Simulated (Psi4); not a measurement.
# PH (SMILES [PH]) at U-revPBE/cc-pVTZ

What is the energy change on altering one bond length of PH at U-revPBE/cc-pVTZ? 

Program for the calculation: Psi4 1.11.

2 further runs of the same task are left out: 1 that didn't finish, 1 set aside as unsound or not needed.

**What is known from experiment.**

The values here are for the free PH radical in the gas phase and its deuterated form PD, all taken from reference works. For the X ³Σ⁻ ground state, an equilibrium P–H bond length of 1.422 Å is tabulated [2]. Rotational analysis of the emission bands of ³¹P²H gives r₀ = 1.429 Å in the same state and 1.461 Å in the excited A ³Π state [3], so the bond lengthens by 0.032 Å on excitation. The r₀ values are effective lengths for the lowest vibrational level and include zero-point motion, which makes them longer than the equilibrium length by roughly 0.01 Å.

The rotational constants B₀, from the electronic emission spectrum, are 8.412 cm⁻¹ (X ³Σ⁻) and 8.025 cm⁻¹ (A ³Π) for ³¹P¹H, and 4.363 and 4.175 cm⁻¹ for the same two states of ³¹P²H [3]. Deuteration nearly halves B₀ because it almost doubles the reduced mass, while the drop from X to A in both isotopologues reflects the longer bond of the excited state. These constants also refer to the lowest vibrational level, and so lie slightly below the equilibrium constants.

The harmonic frequency ωₑ of the ground state is tabulated as 2380 cm⁻¹ [2], but this is an old value, and later measurements give about 2365 cm⁻¹. The electron affinity of the neutral radical is 1.03 eV [1].

Sources

[1] a printed reference work, on molecular dipole moments, polarizabilities and electron affinities
[2] a printed reference work, on ab initio calculations of small molecule properties
[3] a printed reference work, on spectroscopic constants of diatomic molecules

The runs below aren't set against these values.

**1. The system as given**

PH has 2 atoms, charge 0, and is taken as a triplet. SMILES: `[PH]`. The coordinates come from a PBE0-D4/def2-TZVP relaxation.

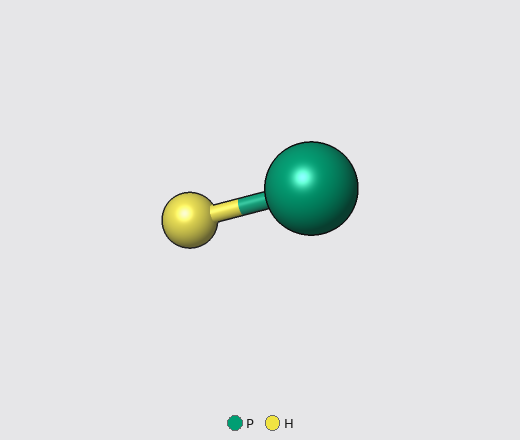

The structure, seen from a chosen angle (phosphorus teal, hydrogen yellow).

**2. The energy at U-revPBE/cc-pVTZ**

calc.in reads:

```
memory 2200 MB

molecule {
  0 3
  P      0.000000     0.000000    -0.014610
  H      0.000000     0.000000     1.413680
  symmetry c1
  no_reorient
  no_com
}

set globals {
  reference            uks
  puream               true
  e_convergence        1e-09
  d_convergence        1e-08
  scf_type             pk
  dft_radial_points    99
  dft_spherical_points 590
  maxiter              100
}

result = energy("revpbe/cc-pVTZ")
```

Started as:

```sh
$ psi4 -n 1 calc.in calc.out
```

calc.out:

```text
[...]
  Running in c1 symmetry.
[...]
  Nuclear repulsion =    5.557455530774563
[...]
  Multiplicity = 3
[...]
  Nalpha       = 9
  Nbeta        = 7
[...]
    Number of basis functions: 48
[...]
   @UKS iter   1:  -341.79437205161486   -2.75415e-01   5.65709e-03 DIIS/ADIIS
[...]
   @UKS iter  10:  -341.82632718885577   -1.76215e-12   3.82492e-09 DIIS
[...]
   @S^2 Observed:                2.007447940E+00
[...]
    Orbital Energies [Eh]
    ---------------------
    Alpha Occupied:
       1A    -76.376320     2A     -6.341053     3A     -4.555908
       4A     -4.555908     5A     -4.548701     6A     -0.563209
       7A     -0.310577     8A     -0.224698     9A     -0.224698
    Alpha Virtual:
      10A      0.003278    11A      0.142096    12A      0.212207
      13A      0.212207    14A      0.217660    15A      0.217660
      16A      0.239917    17A      0.239917    18A      0.242847
      19A      0.354948    20A      0.507623    21A      0.757826
      22A      0.757826    23A      1.015520    24A      1.166287
      25A      1.166287    26A      1.169144    27A      1.169144
[...]
  @UKS Final Energy:  -341.82632718885577
   => Energetics <=
    Nuclear Repulsion Energy =              5.5574555307745630
    One-Electron Energy =                -483.2030086286296182
    Two-Electron Energy =                 159.2935773664824524
    DFT Exchange-Correlation Energy =     -23.4743514574831664
    Empirical Dispersion Energy =           0.0000000000000000
    VV10 Nonlocal Energy =                  0.0000000000000000
    Total Energy =                       -341.8263271888557711
[...]
 Multipole Moments:
 ------------------------------------------------------------------------------------
     Multipole            Electronic (a.u.)      Nuclear  (a.u.)        Total (a.u.)
 ------------------------------------------------------------------------------------
 L = 1.  Multiply by 2.5417464519 to convert [e a0] to [Debye]
 Dipole X            :          0.0000000            0.0000000            0.0000000
 Dipole Y            :          0.0000000            0.0000000            0.0000000
 Dipole Z            :         -2.0714570            2.2573345            0.1858775
 Magnitude           :                                                    0.1858775
[...]
```

Wall time 15 s (1 thread of Intel Xeon at 2.50GHz (Skylake/Cascade Lake), shared host); peak memory 0.56 GiB.

**3. The distorted shape, same level**

job.py reads:

```python
import psi4

psi4.set_memory(2200000000)
psi4.set_num_threads(1)
psi4.core.set_output_file('output.dat', False)

molecule = psi4.geometry("""
0 3
P      0.000000     0.000000    -0.228820
H      0.000000     0.000000     1.413680
symmetry c1
no_reorient
no_com
""")

psi4.set_options({
    'reference': 'uks',
    'puream': True,
    'e_convergence': 1e-09,
    'd_convergence': 1e-08,
    'scf_type': 'pk',
    'dft_radial_points': 99,
    'dft_spherical_points': 590,
    'maxiter': 100,
})

energy_value, wavefunction = psi4.energy('revpbe/cc-pVTZ', return_wfn=True)
psi4.oeprop(wavefunction, 'LOWDIN_CHARGES', 'QUADRUPOLE', 'MAYER_INDICES')
print(f'total energy {energy_value:.8f} hartree = {energy_value * 27.211386:.5f} eV')
```

Started as:

```sh
$ python job.py
```

output.dat:

```text
[...]
  Running in c1 symmetry.
[...]
  Nuclear repulsion =    4.832668590593608
[...]
  Multiplicity = 3
[...]
  Nalpha       = 9
  Nbeta        = 7
[...]
    Number of basis functions: 48
[...]
   @UKS iter   1:  -341.79092929103894   -3.21769e-01   5.21541e-03 DIIS/ADIIS
[...]
   @UKS iter  10:  -341.81648267553760   -8.86757e-12   5.52822e-09 DIIS
[...]
   @S^2 Observed:                2.008109440E+00
[...]
    Orbital Energies [Eh]
    ---------------------
    Alpha Occupied:
       1A    -76.390673     2A     -6.352042     3A     -4.566666
       4A     -4.566666     5A     -4.561057     6A     -0.547026
       7A     -0.300022     8A     -0.226171     9A     -0.226171
    Alpha Virtual:
      10A     -0.038367    11A      0.159304    12A      0.211268
      13A      0.211268    14A      0.215977    15A      0.215977
      16A      0.236989    17A      0.238346    18A      0.238346
      19A      0.332518    20A      0.454402    21A      0.707984
      22A      0.707984    23A      1.003629    24A      1.162647
      25A      1.162647    26A      1.174206    27A      1.174206
[...]
  @UKS Final Energy:  -341.81648267553760
   => Energetics <=
    Nuclear Repulsion Energy =              4.8326685905936078
    One-Electron Energy =                -481.6996283659887013
    Two-Electron Energy =                 158.4761078584488132
    DFT Exchange-Correlation Energy =     -23.4256307585913248
    Empirical Dispersion Energy =           0.0000000000000000
    VV10 Nonlocal Energy =                  0.0000000000000000
    Total Energy =                       -341.8164826755375998
[...]
 Multipole Moments:
 ------------------------------------------------------------------------------------
     Multipole            Electronic (a.u.)      Nuclear  (a.u.)        Total (a.u.)
 ------------------------------------------------------------------------------------
 L = 1.  Multiply by 2.5417464519 to convert [e a0] to [Debye]
 Dipole X            :         -0.0000000            0.0000000           -0.0000000
 Dipole Y            :         -0.0000000            0.0000000           -0.0000000
 Dipole Z            :          3.8830167           -3.8146390            0.0683777
 Magnitude           :                                                    0.0683777
 L = 2.  Multiply by 1.3450342976 to convert [e a0^2] to [Debye ang]
 Quadrupole XX       :        -10.6952366            0.0000000          -10.6952366
 Quadrupole XY       :          0.0000000            0.0000000            0.0000000
[...]
```

On the terminal:

```text
total energy -341.81648268 hartree = -9301.30025 eV
```

It took 14 s on 1 thread of Intel Xeon at 2.50GHz (Skylake/Cascade Lake), shared host; peak memory 0.56 GiB.

**4. Summary of results**

At U-revPBE/cc-pVTZ:

| quantity | value |
| --- | --- |
| first shape: total energy | -341.82633 Eh |
| first shape: dipole moment | 0.47 D |
| first shape: HOMO energy (highest over α and β) | -6.11 eV |
| first shape: LUMO energy (lowest over α and β) | -3.79 eV |
| first shape: ⟨S²⟩ | 2.007 |
| distorted shape: total energy | -341.81648 Eh |
| distorted shape: dipole moment | 0.17 D |
| distorted shape: HOMO energy (highest over α and β) | -6.15 eV |
| distorted shape: LUMO energy (lowest over α and β) | -3.82 eV |
| distorted shape: ⟨S²⟩ | 2.008 |
| energy change with the P1–H2 bond stretched from 1.428 to 1.643 Å | 0.268 eV |

In words: With the P1–H2 bond stretched from 1.428 to 1.643 Å the energy rises by 0.27 eV (6.2 kcal/mol). The first shape isn't relaxed at this level, so the change isn't measured from a minimum.
